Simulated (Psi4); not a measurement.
# GeF2 (SMILES [F][Ge][F]): HF/3-21G

What is the vertical singlet–triplet gap of GeF2 at HF/3-21G? Input form: a Python script.

Program for the calculation: Psi4 1.11.

**Experimental background.**

Gas-phase and matrix data for the germanium difluoride molecule, GeF₂

All values here are compiled in reference works and describe the single GeF₂ molecule, not the solid difluoride. The structure is the best established part. Microwave spectroscopy of the gas gives an equilibrium Ge–F bond length of 1.7321 Å [3] and an equilibrium F–Ge–F angle of 97.17° [3] or 97.15° [4]. Being equilibrium parameters, they can be set directly beside a computed energy minimum. The electric dipole moment of the gas-phase molecule is 2.61 D [2].

The electronic origin T₀₀ of the lowest-lying ³B₁ state, measured from the ¹A₁ ground state by electronic spectroscopy of the gas, is 30582.7 cm⁻¹ [5]. It connects the vibrational ground levels of the two states and is neither a vertical excitation energy nor a difference between potential minima.

For the molecule held in a matrix, two sets of stretching wavenumbers are compiled. One places the symmetric stretch ν₁ at 692 cm⁻¹ and the antisymmetric stretch ν₃ at 663 cm⁻¹ [6]; the other has 685 and 655 cm⁻¹ [7]. The sets differ by 7 to 8 cm⁻¹, but in both the symmetric stretch is the higher of the two. The bend ν₂ is given as 263 cm⁻¹ [7], a value that may come from gas-phase work rather than from a matrix. Anharmonicity lowers the observed stretching fundamentals by roughly 1% relative to computed harmonic wavenumbers.

The enthalpy of formation of the gas from the elements at 298 K is −574 ± 20 kJ/mol [1]. An uncertainty of that size, about 0.2 eV per molecule, allows only a coarse check on computed energies.

Sources

[1] a printed reference work, on enthalpies of formation of free radicals
[2] a printed reference work, on electric dipole moments of small molecules
[3] a printed reference work, on gas-phase molecular structures, bond lengths and angles
[4] a printed reference work, on gas-phase structures of small inorganic molecules
[5] a printed reference work, on spectroscopy of triatomic heavy carbene analogs
[6] a printed reference work, on vibrational frequencies of triatomic metal halide molecules
[7] a printed reference work, on vibrational frequencies of triatomic metal halides

The runs below aren't set against these values.

## 1. The structure to begin with

GeF2 has 3 atoms, charge 0, and is taken as a singlet. SMILES: `[F][Ge][F]`. The coordinates come from a PBE0-D4/def2-TZVP relaxation.

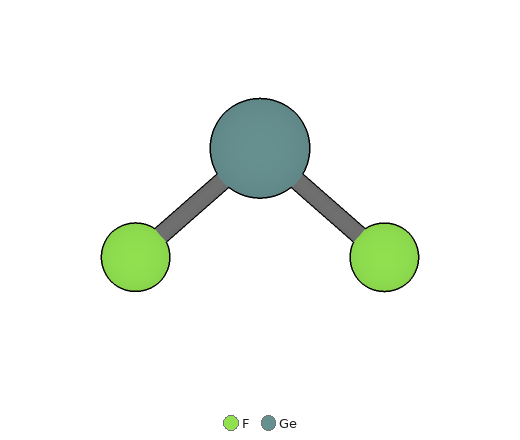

The structure, seen from a chosen angle (fluorine green, germanium teal).

## 2. The energy at HF/3-21G

Input file calc.py:

```python
import psi4

psi4.set_memory(1600000000)
psi4.set_num_threads(1)
psi4.core.set_output_file('psi4.out', False)

mol = psi4.geometry("""
F     -0.675900    -1.101800    -0.497500
Ge     0.637500    -0.295200     0.320200
F      0.027600     1.332100     0.164100
symmetry c1
""")

psi4.set_options({
    'basis': '3-21G',
    'puream': True,
    'e_convergence': 1e-09,
    'd_convergence': 1e-08,
    'scf_type': 'pk',
})

e_tot, wfn = psi4.energy("scf", molecule=mol, return_wfn=True)
psi4.oeprop(wfn, "DIPOLE", "MAYER_INDICES", "QUADRUPOLE")
print(f'total energy {e_tot:.8f} hartree = {e_tot * 27.211386:.5f} eV')
for k, v in sorted(psi4.core.scalar_variables().items()):
    print(f'{k:45s} {v:18.10f}')
```

Started as:

```
python calc.py
```

psi4.out:

```text
[...]
  Running in c1 symmetry.
[...]
  Nuclear repulsion =  191.062717603408373
[...]
  Multiplicity = 1
[...]
  Nalpha       = 25
  Nbeta        = 25
[...]
    Number of basis functions: 40
[...]
   @RHF iter   1: -2263.06006146362097   -4.83974e+00   1.61091e-02 ADIIS/DIIS
[...]
   @RHF iter  11: -2263.23818059375481    1.36424e-12   2.62449e-09 DIIS
[...]
    Orbital Energies [Eh]
    ---------------------
    Doubly Occupied:
       1A   -402.762402     2A    -51.984047     3A    -45.995757
       4A    -45.994648     5A    -45.994222     6A    -26.102383
       7A    -26.101866     8A     -7.206888     9A     -5.161734
      10A     -5.156734    11A     -5.153959    12A     -1.627615
      13A     -1.621429    14A     -1.609536    15A     -1.605964
      16A     -1.600410    17A     -1.517452    18A     -1.483759
      19A     -0.717499    20A     -0.617826    21A     -0.607875
      22A     -0.603101    23A     -0.574944    24A     -0.569237
      25A     -0.409769
[...]
  @RHF Final Energy: -2263.23818059375481
   => Energetics <=
    Nuclear Repulsion Energy =            191.0627176034083732
    One-Electron Energy =               -3543.0396839074464879
    Two-Electron Energy =                1088.7387857102828548
    Total Energy =                      -2263.2381805937548052
[...]
 Multipole Moments:
 ------------------------------------------------------------------------------------
     Multipole            Electronic (a.u.)      Nuclear  (a.u.)        Total (a.u.)
 ------------------------------------------------------------------------------------
 L = 1.  Multiply by 2.5417464519 to convert [e a0] to [Debye]
 Dipole X            :          3.0624124           -2.0857990            0.9766134
 Dipole Y            :         -1.1722880            0.7983941           -0.3738939
 Dipole Z            :         -0.0000000            0.0000000            0.0000000
 Magnitude           :                                                    1.0457391
 L = 2.  Multiply by 1.3450342976 to convert [e a0^2] to [Debye ang]
 Quadrupole XX       :        -83.8171403           61.8957661          -21.9213742
 Quadrupole XY       :        -19.1247726           18.4794557           -0.6453169
[...]
```

On the terminal:

```text
total energy -2263.23818059 hartree = -61585.84774 eV
CURRENT ENERGY                                  -2263.2381805938
CURRENT REFERENCE ENERGY                        -2263.2381805938
DD SOLVATION ENERGY                                 0.0000000000
HF KINETIC ENERGY                                2263.6747678891
HF POTENTIAL ENERGY                             -4526.9129484828
HF TOTAL ENERGY                                 -2263.2381805938
HF VIRIAL RATIO                                     1.9998071334
NUCLEAR REPULSION ENERGY                          191.0627176034
ONE-ELECTRON ENERGY                             -3543.0396839074
PCM POLARIZATION ENERGY                             0.0000000000
PE ENERGY                                           0.0000000000
SCF ITERATION ENERGY                            -2263.2381805938
SCF ITERATIONS                                     11.0000000000
SCF TOTAL ENERGY                                -2263.2381805938
TWO-ELECTRON ENERGY                              1088.7387857103
```

Wall time 2.9 s (1 thread of Intel Xeon Platinum 8259CL at 2.50GHz (Skylake/Cascade Lake), shared host); peak memory 0.2 GiB.

## 3. The triplet: energy and gradient at UHF/3-21G

Input file f2ge.xyz:

```xyz
3
F2Ge
F     -0.675900    -1.101800    -0.497500
Ge     0.637500    -0.295200     0.320200
F      0.027600     1.332100     0.164100
```

Input file f2ge.py:

```python
import psi4

psi4.set_memory(1600000000)
psi4.set_num_threads(1)
psi4.core.set_output_file('run.log', False)

with open('f2ge.xyz') as f:
    atoms = ''.join(f.readlines()[2:])
m = psi4.geometry('0 3\n' + atoms + 'symmetry c1\nno_reorient\nno_com')

psi4.set_options(dict(reference='uhf', puream=True, e_convergence=1e-09, d_convergence=1e-08, scf_type='pk', maxiter=200))

energy_value, wavefunction = psi4.gradient("scf/3-21G", molecule=m, return_wfn=True)
psi4.oeprop(wavefunction, "LOWDIN_CHARGES", "QUADRUPOLE", "WIBERG_LOWDIN_INDICES", title="SCF")
print('gradient / Eh bohr^-1')
print(energy_value.np.round(6))
print(f'energy = {wavefunction.energy():.10f} Eh')
```

Started as:

```
python f2ge.py
```

run.log:

```text
[...]
  Running in c1 symmetry.
[...]
  Nuclear repulsion =  191.062717603408316
[...]
  Multiplicity = 3
[...]
  Nalpha       = 26
  Nbeta        = 24
[...]
    Number of basis functions: 40
[...]
   @UHF iter   1: -2262.91475759529612   -4.69444e+00   1.66043e-02 DIIS/ADIIS
[...]
   @UHF iter  14: -2263.12567532308276    1.81899e-12   3.53503e-09 DIIS
[...]
   @S^2 Observed:                2.005823572E+00
[...]
    Orbital Energies [Eh]
    ---------------------
    Alpha Occupied:
       1A   -402.779261     2A    -52.001543     3A    -46.015214
       4A    -46.013072     5A    -46.011685     6A    -26.116978
       7A    -26.116462     8A     -7.228020     9A     -5.182641
      10A     -5.180420    11A     -5.177153    12A     -1.650555
      13A     -1.634785    14A     -1.626397    15A     -1.625126
      16A     -1.624286    17A     -1.531443    18A     -1.501171
      19A     -0.755052    20A     -0.637192    21A     -0.636032
      22A     -0.622135    23A     -0.609209    24A     -0.576063
      25A     -0.502600    26A     -0.287693
    Alpha Virtual:
[...]
  @UHF Final Energy: -2263.12567532308276
   => Energetics <=
    Nuclear Repulsion Energy =            191.0627176034083163
    One-Electron Energy =               -3542.3605786877169521
    Two-Electron Energy =                1088.1721857612255917
    Total Energy =                      -2263.1256753230832146
  UHF NO Occupations:
  HONO-2 :   24  A 1.9986030
  HONO-1 :   25  A 1.0000000
[...]
  -Total Gradient:
     Atom            X                  Y                   Z
    ------   -----------------  -----------------  -----------------
       1       -0.027595162273     0.000183042828    -0.015266789325
       2        0.049234711046    -0.021031330646     0.024925908479
       3       -0.021639548825     0.020848287787    -0.009659119108
[...]
 Multipole Moments:
 ------------------------------------------------------------------------------------
     Multipole            Electronic (a.u.)      Nuclear  (a.u.)        Total (a.u.)
 ------------------------------------------------------------------------------------
 L = 1.  Multiply by 2.5417464519 to convert [e a0] to [Debye]
 Dipole X            :        -26.1203441           27.5244279            1.4040838
 Dipole Y            :         13.3351054          -13.9342735           -0.5991681
 Dipole Z            :        -12.9816685           13.6925776            0.7109091
 Magnitude           :                                                    1.6839969
 L = 2.  Multiply by 1.3450342976 to convert [e a0^2] to [Debye ang]
 Quadrupole XX       :        -78.8455525           61.1488541          -17.6966985
 Quadrupole XY       :         -5.3129375            3.6109651           -1.7019723
[...]
```

Standard output:

```text
gradient / Eh bohr^-1
[[-0.027595  0.000183 -0.015267]
 [ 0.049235 -0.021031  0.024926]
 [-0.02164   0.020848 -0.009659]]
energy = -2263.1256753231 Eh
```

It took 3.3 s on 1 thread of Intel Xeon Platinum 8259CL at 2.50GHz (Skylake/Cascade Lake), shared host; peak memory 0.2 GiB.

## 4. Summary of results

Level: HF/3-21G.

| quantity | value |
| --- | --- |
| singlet: total energy | -2263.23818 Eh |
| singlet: dipole moment | 2.66 D |
| singlet: HOMO energy | -11.15 eV |
| singlet: LUMO energy | 0.73 eV |
| singlet: HOMO–LUMO gap | 11.88 eV |
| triplet: total energy | -2263.12568 Eh |
| triplet: dipole moment | 4.28 D |
| triplet: HOMO energy (highest over α and β) | -7.83 eV |
| triplet: LUMO energy (lowest over α and β) | -1.93 eV |
| triplet: ⟨S²⟩ | 2.006 |
| triplet: largest force on an atom | 3.037 eV/Å |
| vertical energy of the triplet above the singlet | 3.061 eV |

In words: At this shape the triplet lies 3.06 eV (295 kJ/mol) above the singlet.
